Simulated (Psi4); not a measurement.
# wB97M-V/6-31G(d) (spherical functions, sweep point 3) run of KBr (SMILES [K][Br])

What is the vertical electron affinity of KBr at wB97M-V/6-31G* (spherical functions, sweep point 3)? 

Program for the calculation: Psi4 1.11.

4 further runs of the same task are left out: 4 set aside as unsound or not needed.

**Experimental background.**

Q: How long is the bond?
A: The equilibrium K–Br separation is given as 0.282 nm in a reference work [3]. This applies to the isolated molecule, not to the crystal.

Q: How much energy is needed to break it?
A: Reference works give 3.97 eV [3], 91.5 kcal/mol [4] and 378.7 kJ/mol [2]. The first two agree within rounding, and the third is lower by about 4 kJ/mol, or 0.04 eV. Spin–orbit coupling matters more than this spread: it lowers the ground level of the free bromine atom by about 0.15 eV, so a calculation that omits it gives a dissociation energy too high by about that amount.

Q: How large is the dipole moment?
A: Two compiled magnitudes are 10.63 D [5] and 10.41 D [6]. The second is an older value, and later measurements support the first.

Q: Does the molecule bind an extra electron?
A: Yes. The compiled electron affinity of the neutral molecule is 0.642 ± 0.01 eV [1], so the anion is stable against loss of the electron.

Q: What is known of the field gradient at the bromine nucleus?
A: The quadrupole coupling constant of ⁷⁹Br has a magnitude of 10.244 MHz in a 1955 compilation [7]. Comparing it with a computed field gradient also requires the nuclear quadrupole moment of ⁷⁹Br.

Sources

[1] a printed reference work, on electron affinities of molecules and radicals
[2] a printed reference work, on melting points, boiling points and bond dissociation energies
[3] a printed reference work, on ionic bonding in diatomic molecules
[4] a printed reference work, on polar covalence and bond energies of gaseous halides
[5] a printed reference work, on molecular shape, bond polarity and dipole moments
[6] a printed reference work, on bond lengths and dipole moments of small molecules
[7] a printed reference work, on nuclear quadrupole coupling in diatomic halides

This is context; the session makes no direct comparison.

**1. The structure to begin with**

KBr has 2 atoms, charge 0, and is taken as a singlet. SMILES: `[K][Br]`. The shape is that of a PBE0-D4/def2-TZVP optimisation.

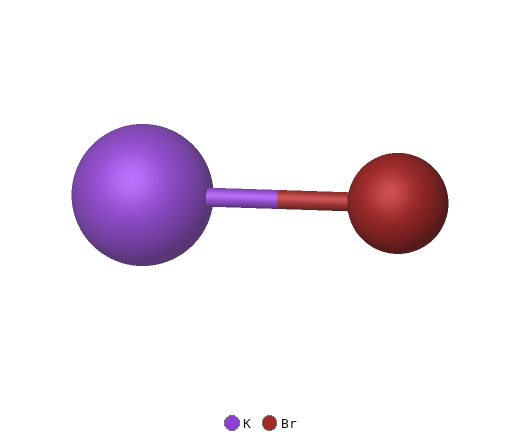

Viewed from a chosen angle; potassium purple, bromine red.

**2. The energy at wB97M-V/6-31G(d) (spherical functions, sweep point 3)**

Input file calc.inp:

```
memory 1.6 GB

molecule geom {
  K      1.227000    -0.459700     0.613400
  Br    -1.197500     0.399500    -0.609300
  symmetry c1
}

set puream true
set scf_type pk
set dft_radial_points 99
set dft_spherical_points 590
set d_convergence 0.0001
set e_convergence 0.0001

e, wfn = energy("wb97m-v/6-31G*", return_wfn=True)
print_variables()
```

The run is started by

```bash
psi4 -n 1 calc.inp calc.out
```

calc.out:

```text
[...]
  Running in c1 symmetry.
[...]
  Nuclear repulsion =  123.558984027660927
[...]
  Multiplicity = 1
[...]
  Nalpha       = 27
  Nbeta        = 27
[...]
    Number of basis functions: 54
[...]
   @RKS iter   1: -3173.28750879379595   -1.58815e+00   2.63970e-02 ADIIS/DIIS
[...]
   @RKS iter   5: -3173.64641685238666   -2.18778e-05   2.18449e-05 DIIS
[...]
    Orbital Energies [Eh]
    ---------------------
    Doubly Occupied:
       1A   -483.342697     2A   -130.174300     3A    -62.691252
       4A    -56.379948     5A    -56.379812     6A    -56.379812
       7A    -13.436402     8A    -10.713886     9A    -10.713886
      10A    -10.713214    11A     -8.773914    12A     -6.552514
      13A     -6.551463    14A     -6.551463    15A     -2.614516
      16A     -2.614174    17A     -2.614174    18A     -2.613319
      19A     -2.613309    20A     -1.535372    21A     -0.883800
      22A     -0.883800    23A     -0.882320    24A     -0.747803
      25A     -0.295687    26A     -0.285541    27A     -0.285541
[...]
  @RKS Final Energy: -3173.64641685238666
   => Energetics <=
    Nuclear Repulsion Energy =            123.5589840276609266
    One-Electron Energy =               -4656.7709546014893931
    Two-Electron Energy =                1458.4381835245512775
    DFT Exchange-Correlation Energy =     -99.1001640919914308
    Empirical Dispersion Energy =           0.0000000000000000
    VV10 Nonlocal Energy =                  0.2275342888818677
    Total Energy =                      -3173.6464168523866647
[...]
 Multipole Moments:
 ------------------------------------------------------------------------------------
     Multipole            Electronic (a.u.)      Nuclear  (a.u.)        Total (a.u.)
 ------------------------------------------------------------------------------------
 L = 1.  Multiply by 2.5417464519 to convert [e a0] to [Debye]
 Dipole X            :          0.0000003            0.0000000            0.0000003
 Dipole Y            :          0.0000001            0.0000000            0.0000001
 Dipole Z            :         -1.7909810            6.1963981            4.4054171
 Magnitude           :                                                    4.4054171
[...]
```

Wall time 5.7 s (1 thread of Intel Xeon 6975P-C (Granite Rapids), shared host); peak memory 0.54 GiB.

**3. The doublet anion**

Input file job.inp:

```
memory 1.6 GB

molecule {
  -1 2
  K      1.227000    -0.459700     0.613400
  Br    -1.197500     0.399500    -0.609300
  units angstrom
  symmetry c1
}

set {
  basis                6-31G*
  reference            uks
  puream               true
  scf_type             pk
  dft_radial_points    99
  dft_spherical_points 590
  d_convergence        0.0001
  e_convergence        0.0001
  maxiter              150
}

e, wfn = energy("wb97m-v", return_wfn=True)
print_variables()
```

The run is started by

```bash
psi4 -i job.inp -o job.out -n 1
```

job.out:

```text
[...]
  Running in c1 symmetry.
[...]
  Nuclear repulsion =  123.558984027660927
[...]
  Multiplicity = 2
[...]
  Nalpha       = 28
  Nbeta        = 27
[...]
    Number of basis functions: 54
[...]
   @UKS iter   1: -3173.29386522115192   -1.59451e+00   2.64469e-02 DIIS/ADIIS
[...]
   @UKS iter   6: -3173.66100656283697   -3.67086e-05   8.86630e-06 DIIS
[...]
   @S^2 Observed:                7.503710908E-01
[...]
    Orbital Energies [Eh]
    ---------------------
    Alpha Occupied:
       1A   -483.223968     2A   -129.988189     3A    -62.572449
       4A    -56.261076     5A    -56.261076     6A    -56.261067
       7A    -13.251965     8A    -10.529257     9A    -10.529257
      10A    -10.528499    11A     -8.655000    12A     -6.433197
      13A     -6.432757    14A     -6.432757    15A     -2.495289
      16A     -2.495107    17A     -2.495107    18A     -2.494729
      19A     -2.494720    20A     -1.355042    21A     -0.706188
      22A     -0.704598    23A     -0.704598    24A     -0.627081
      25A     -0.177336    26A     -0.168630    27A     -0.168630
      28A     -0.003561
    Alpha Virtual:
[...]
  @UKS Final Energy: -3173.66100656283697
   => Energetics <=
    Nuclear Repulsion Energy =            123.5589840276609266
    One-Electron Energy =               -4664.3261718994635885
    Two-Electron Energy =                1465.9972049139450974
    DFT Exchange-Correlation Energy =     -99.1209582151346495
    Empirical Dispersion Energy =           0.0000000000000000
    VV10 Nonlocal Energy =                  0.2299346101555193
    Total Energy =                      -3173.6610065628369739
[...]
 Multipole Moments:
 ------------------------------------------------------------------------------------
     Multipole            Electronic (a.u.)      Nuclear  (a.u.)        Total (a.u.)
 ------------------------------------------------------------------------------------
 L = 1.  Multiply by 2.5417464519 to convert [e a0] to [Debye]
 Dipole X            :         -0.0000026            0.0000000           -0.0000026
 Dipole Y            :         -0.0000011            0.0000000           -0.0000011
 Dipole Z            :         -7.7482375            6.1963981           -1.5518395
 Magnitude           :                                                    1.5518395
[...]
```

It took 6.9 s on 1 thread of Intel Xeon 6975P-C (Granite Rapids), shared host; peak memory 0.54 GiB.

**4. Results**

Level: wB97M-V/6-31G* (spherical functions, sweep point 3).

| quantity | value |
| --- | --- |
| singlet KBr: total energy | -3173.64642 Eh |
| singlet KBr: dipole moment | 11.20 D |
| singlet KBr: HOMO energy | -7.77 eV |
| singlet KBr: LUMO energy | -1.02 eV |
| singlet KBr: HOMO–LUMO gap | 6.75 eV |
| doublet anion: total energy | -3173.66101 Eh |
| doublet anion: HOMO energy (highest over α and β) | -0.10 eV |
| doublet anion: LUMO energy (lowest over α and β) | 2.98 eV |
| doublet anion: ⟨S²⟩ | 0.750 |
| vertical electron affinity (to the doublet anion) | 0.397 eV |

What this shows: At fixed nuclei the extra electron is bound by 0.40 eV (38.3 kJ/mol). The basis has no diffuse functions, so the error can be as large as this value.
